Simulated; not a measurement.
# triplet SiH4 at 6 levels

We compute a comparison of 6 runs (UHF/cc-pVTZ, U-r2SCAN0/cc-pVTZ, UPBE/cc-pVTZ, UPBE0/cc-pVTZ, USVWN5/cc-pVTZ, RPA@PBE/cc-pVTZ) of triplet SiH4. 

The calculation is run with an electronic-structure code.

34 further runs of the same task are left out: 34 set aside as unsound or not needed.

**What is known from experiment.**

All values here are for the gas-phase molecule and come from reference works, so they suit general comparison rather than fine tests. The Si–H bond length is given as 1.480 ± 0.005 Å [3], with 1.479 Å [1] and 1.481 Å [2] beside it.

The vibrational fundamentals include the symmetric stretch ν₁ (a₁) at 2187.0 cm⁻¹, the antisymmetric stretch ν₃ (t₂) at 2190.6 cm⁻¹ and the bend ν₄ (t₂) at 914.2 cm⁻¹ [7]. Anharmonicity puts the observed stretches roughly 80 cm⁻¹ below harmonic frequencies, far more than the gap between the two.

The standard enthalpy of formation of the gas is 34.3 kJ/mol [4]; another compilation gives 8.2 kcal/mol at 298.15 K [6], which is the same value within rounding. Relative to a static reaction energy from solid silicon and H₂, zero-point motion raises the enthalpy by about 20 kJ/mol, and thermal terms at room temperature lower it by about 10 kJ/mol.

The first ionisation energy is 11.00 ± 0.02 eV [10]. This corresponds to the adiabatic threshold; vertical ionisation lies more than 1 eV higher, because the cation distorts strongly from the tetrahedral shape.

For the Si 2p core level, Rydberg series limits in soft X-ray absorption lie at 107.2 eV (2p₃/₂) and 107.8 eV (2p₁/₂) [9]. The difference of 0.6 eV is the spin-orbit splitting. Photoelectron spectroscopy gives a Si 2p binding energy of 107.1 eV [12], slightly below both limits.

Gas-kinetic measurements give Arrhenius activation energies for hydrogen abstraction. For attack by CF₃ they are 4.9 kcal/mol with SiH₄ and 6.0 kcal/mol with SiD₄; for CH₃ they are 6.9 and 8.2 kcal/mol [8]. Deuteration thus raises the activation energy by 1.1 and 1.3 kcal/mol, in the direction expected from the lower zero-point energy of the Si–D bond. These are fitted rate parameters, not classical barrier heights.

The remaining values are less secure. The bend ν₂ (e) is listed at 974.6 cm⁻¹ [7], a little above the usual value of about 970 cm⁻¹. Stretching frequencies of 2180 cm⁻¹ (symmetric) and 2183 cm⁻¹ (antisymmetric) [1] are old and several cm⁻¹ too low. A formation enthalpy of 30.54 kJ/mol [5] is likewise an older figure, below the now usual 34 kJ/mol. The average dipole polarizability of 5.44 × 10⁻²⁴ cm³ [11] is unusually high, the usual value being about 4.8 × 10⁻²⁴ cm³.

Sources

[1] a printed reference work, on XH stretching frequencies of simple hydrides
[2] a printed reference work, on equilibrium geometries of small hydride molecules
[3] a printed reference work, on bond lengths and angles of inorganic molecules
[4] a printed reference work, on standard thermodynamic data of inorganic substances
[5] a printed reference work, on standard thermochemical data of inorganic and organic substances
[6] a printed reference work, on standard thermochemical properties of inorganic compounds
[7] a printed reference work, on vibrational frequencies of small polyatomic molecules
[8] a printed reference work, on gas-phase hydrogen abstraction by radicals from silanes
[9] a printed reference work, on synchrotron absorption and photoionization spectroscopy of molecules
[10] a printed reference work, on ionisation energies of gas-phase atoms and small molecules
[11] a printed reference work, on average electric dipole polarizabilities of molecules
[12] a printed reference work, on core-level binding energies from photoelectron spectroscopy

This is context; the session makes no direct comparison.

### Step 1. The molecule

The species is SiH4 (5 atoms), meant as a triplet with charge 0. SMILES of the parent species: `[SiH4]`. The shape is that of a PBE0-D4/def2-TZVP optimisation. That shape belongs to the parent species and isn't relaxed for this state.

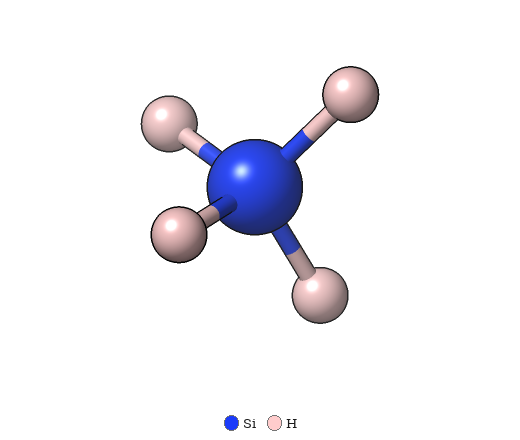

Viewed from a chosen angle; silicon blue, hydrogen pink.

### Step 2. A single-point energy at UHF/cc-pVTZ (run 1)

Contents of job.yaml:

```yaml
basis:
  gaussian: {orbitals: cc-pVTZ}
crystal:
  periodic: [false, false, false]
  atoms:
    - {symbol: Si, position_ang: [-0.000000, 0.000000, -0.000100]}
    - {symbol: H, position_ang: [0.967600, -0.688400, 0.890900]}
    - {symbol: H, position_ang: [-1.331000, 0.044900, 0.656000]}
    - {symbol: H, position_ang: [-0.105100, -0.740300, -1.282600]}
    - {symbol: H, position_ang: [0.468500, 1.383800, -0.264200]}
magnetization: {spin_polarized: true, initial_magnetization: 2}
hamiltonian: {xc: hf}
accuracy: high
output: {orbitals: {seedname: orbitals}}
```

Command:

```console
$ dft run job.yaml --threads 1 --pin off --max-ram 3480MiB --events-out events.jsonl --progress --plain --runs-dir runs
```

Output, shortened:

```text
Warning: RAYON_NUM_THREADS=1 ignored (pool sized by the plan → 1); use --threads N
Functional definition: HF
  name "HF"
[...]
1521 factors; integrals over basis functions are off by at most 3.1e-9 eV
[...]
mean field -7916.82394219 eV, -290.9379136594 hartree, gradient 6.2e-8 eV, S^2 2.005490; 4 other end points of the search recorded, 0 dependent functions left out
reference -7916.82394219 eV, -290.9379136594 hartree; 10, 8 occupied and 80, 82 virtual orbitals, 1521 factors
Total energy: -7916.82394219 eV, -290.9379136594 hartree
```

Run time: 15 s. Hardware: 1 thread of Arm Neoverse V1, shared host; peak memory 0.2 GiB.

### Step 3. A single-point energy at U-r2SCAN0/cc-pVTZ (run 2)

Contents of input.yaml:

```yaml
crystal:
  periodic: [false, false, false]
  atoms:
    - symbol: Si
      position_ang: [-0.000000, 0.000000, -0.000100]
    - symbol: H
      position_ang: [0.967600, -0.688400, 0.890900]
    - symbol: H
      position_ang: [-1.331000, 0.044900, 0.656000]
    - symbol: H
      position_ang: [-0.105100, -0.740300, -1.282600]
    - symbol: H
      position_ang: [0.468500, 1.383800, -0.264200]
basis:
  gaussian: {orbitals: cc-pVTZ}
magnetization: {spin_polarized: true, initial_magnetization: 2}
hamiltonian: {xc: {name: r2SCAN0}}
accuracy: high
output: {orbitals: {seedname: orbitals}}
```

Command:

```console
$ dft run input.yaml --threads 1 --pin off --max-ram 3480MiB --events-out events.jsonl --progress --plain --runs-dir runs
```

Output:

```text
Warning: RAYON_NUM_THREADS=1 ignored (pool sized by the plan → 1); use --threads N
Functional definition: r2SCAN0
  name "r2SCAN0"
  parameter a = 0.25
  parameter k0 = 0.174
  parameter k1 = 0.065
  parameter a1 = 4.9479
  exchange = (1 - a)*r2scan_x(k0 = k0, k1 = k1, a1 = a1) + a*exact_x
  correlation = r2scan_c
1521 factors; integrals over basis functions are off by at most 3.1e-9 eV
mean field evaluation 1: about -7932.2207 eV, gradient 8.3e0 eV
mean field evaluation 2: about -7932.7628 eV, gradient 4.1e0 eV
mean field evaluation 4: about -7932.9289 eV, gradient 1.1e0 eV
mean field evaluation 8: about -7933.0397 eV, gradient 5.9e-1 eV
mean field evaluation 16: about -7933.1857 eV, gradient 1.1e-1 eV
mean field evaluation 32: about -7933.1247 eV, gradient 7.1e-1 eV
mean field -7933.18613757 eV, -291.5392132490 hartree, gradient 4.0e-8 eV, S^2 2.002683; 6 other end points of the search recorded, 0 dependent functions left out
reference -7933.18613954 eV, -291.5392133216 hartree; 10, 8 occupied and 80, 82 virtual orbitals, 1521 factors
Total energy: -7933.18613954 eV, -291.5392133216 hartree
```

Wall time 23 s (1 thread of Arm Neoverse V1, shared host); peak memory 0.32 GiB.

Runs 3 to 5 aren't shown in full; the table further down has their settings and results.

### Step 4. A single-point energy at RPA@PBE/cc-pVTZ (run 6)

Contents of molecule.yaml:

```yaml
crystal:
  periodic: [false, false, false]
  atoms:
    - {symbol: Si, position_ang: [-0.000000, 0.000000, -0.000100]}
    - {symbol: H, position_ang: [0.967600, -0.688400, 0.890900]}
    - {symbol: H, position_ang: [-1.331000, 0.044900, 0.656000]}
    - {symbol: H, position_ang: [-0.105100, -0.740300, -1.282600]}
    - {symbol: H, position_ang: [0.468500, 1.383800, -0.264200]}
basis:
  gaussian: {orbitals: cc-pVTZ}
correlation: {method: rpa, frozen_orbitals: {H: 0, Si: 5}}
magnetization: {spin_polarized: true, initial_magnetization: 2}
accuracy: high
hamiltonian: {xc: pbe}
```

Command:

```console
$ dft run molecule.yaml --threads 1 --pin off --max-ram 3480MiB --events-out events.jsonl --progress --plain --runs-dir runs
```

Output, shortened:

```text
Warning: RAYON_NUM_THREADS=1 ignored (pool sized by the plan → 1); use --threads N
Functional definition: PBE
  name "PBE"
[...]
1521 factors; integrals over basis functions are off by at most 3.1e-9 eV
[...]
mean field -7929.91533691 eV, -291.4190135418 hartree, gradient 1.5e-8 eV, S^2 2.001849; 10 other end points of the search recorded, 0 dependent functions left out
5 core orbitals not correlated: weight in the atoms' cores, before any rotation towards them, 1.000 or more for the frozen orbitals, at most 0.000 for the correlated occupied ones
reference -7916.18048959 eV, -290.9142672125 hartree; 5, 3 occupied and 80, 82 virtual orbitals, 1521 factors
Total energy: -7925.05542918 eV, -291.2404152268 hartree
```

It took 58 s on 1 thread of Arm Neoverse V1, shared host; peak memory 0.29 GiB.

### Step 5. The series

```tsv
run	level	frozen core orbitals	energy (Eh)	HOMO energy (eV)	⟨S²⟩	wall time
1	UHF/cc-pVTZ	–	-290.937914	-3.63	2.005	15 s
2	U-r2SCAN0/cc-pVTZ	–	-291.539213	-1.99	2.003	23 s
3	UPBE/cc-pVTZ	–	-291.419014	-1.12	2.002	51 s
4	UPBE0/cc-pVTZ	–	-291.445337	-1.89	2.002	14 s
5	USVWN5/cc-pVTZ	–	-290.371302	-0.95	2.001	38 s
6	RPA@PBE/cc-pVTZ	5	-291.240415	–	2.002	58 s
```

### Step 6. Results

| quantity | value |
| --- | --- |
| run 6: total energy | -291.24042 Eh |
| run 6: RPA correlation energy (valence) | -326.1 mEh |
| run 6: ⟨S²⟩ of the reference determinant | 2.002 |

What this shows: Totals of different functionals can't be ranked against each other. All runs together took 3.3 min, the longest 58 s.
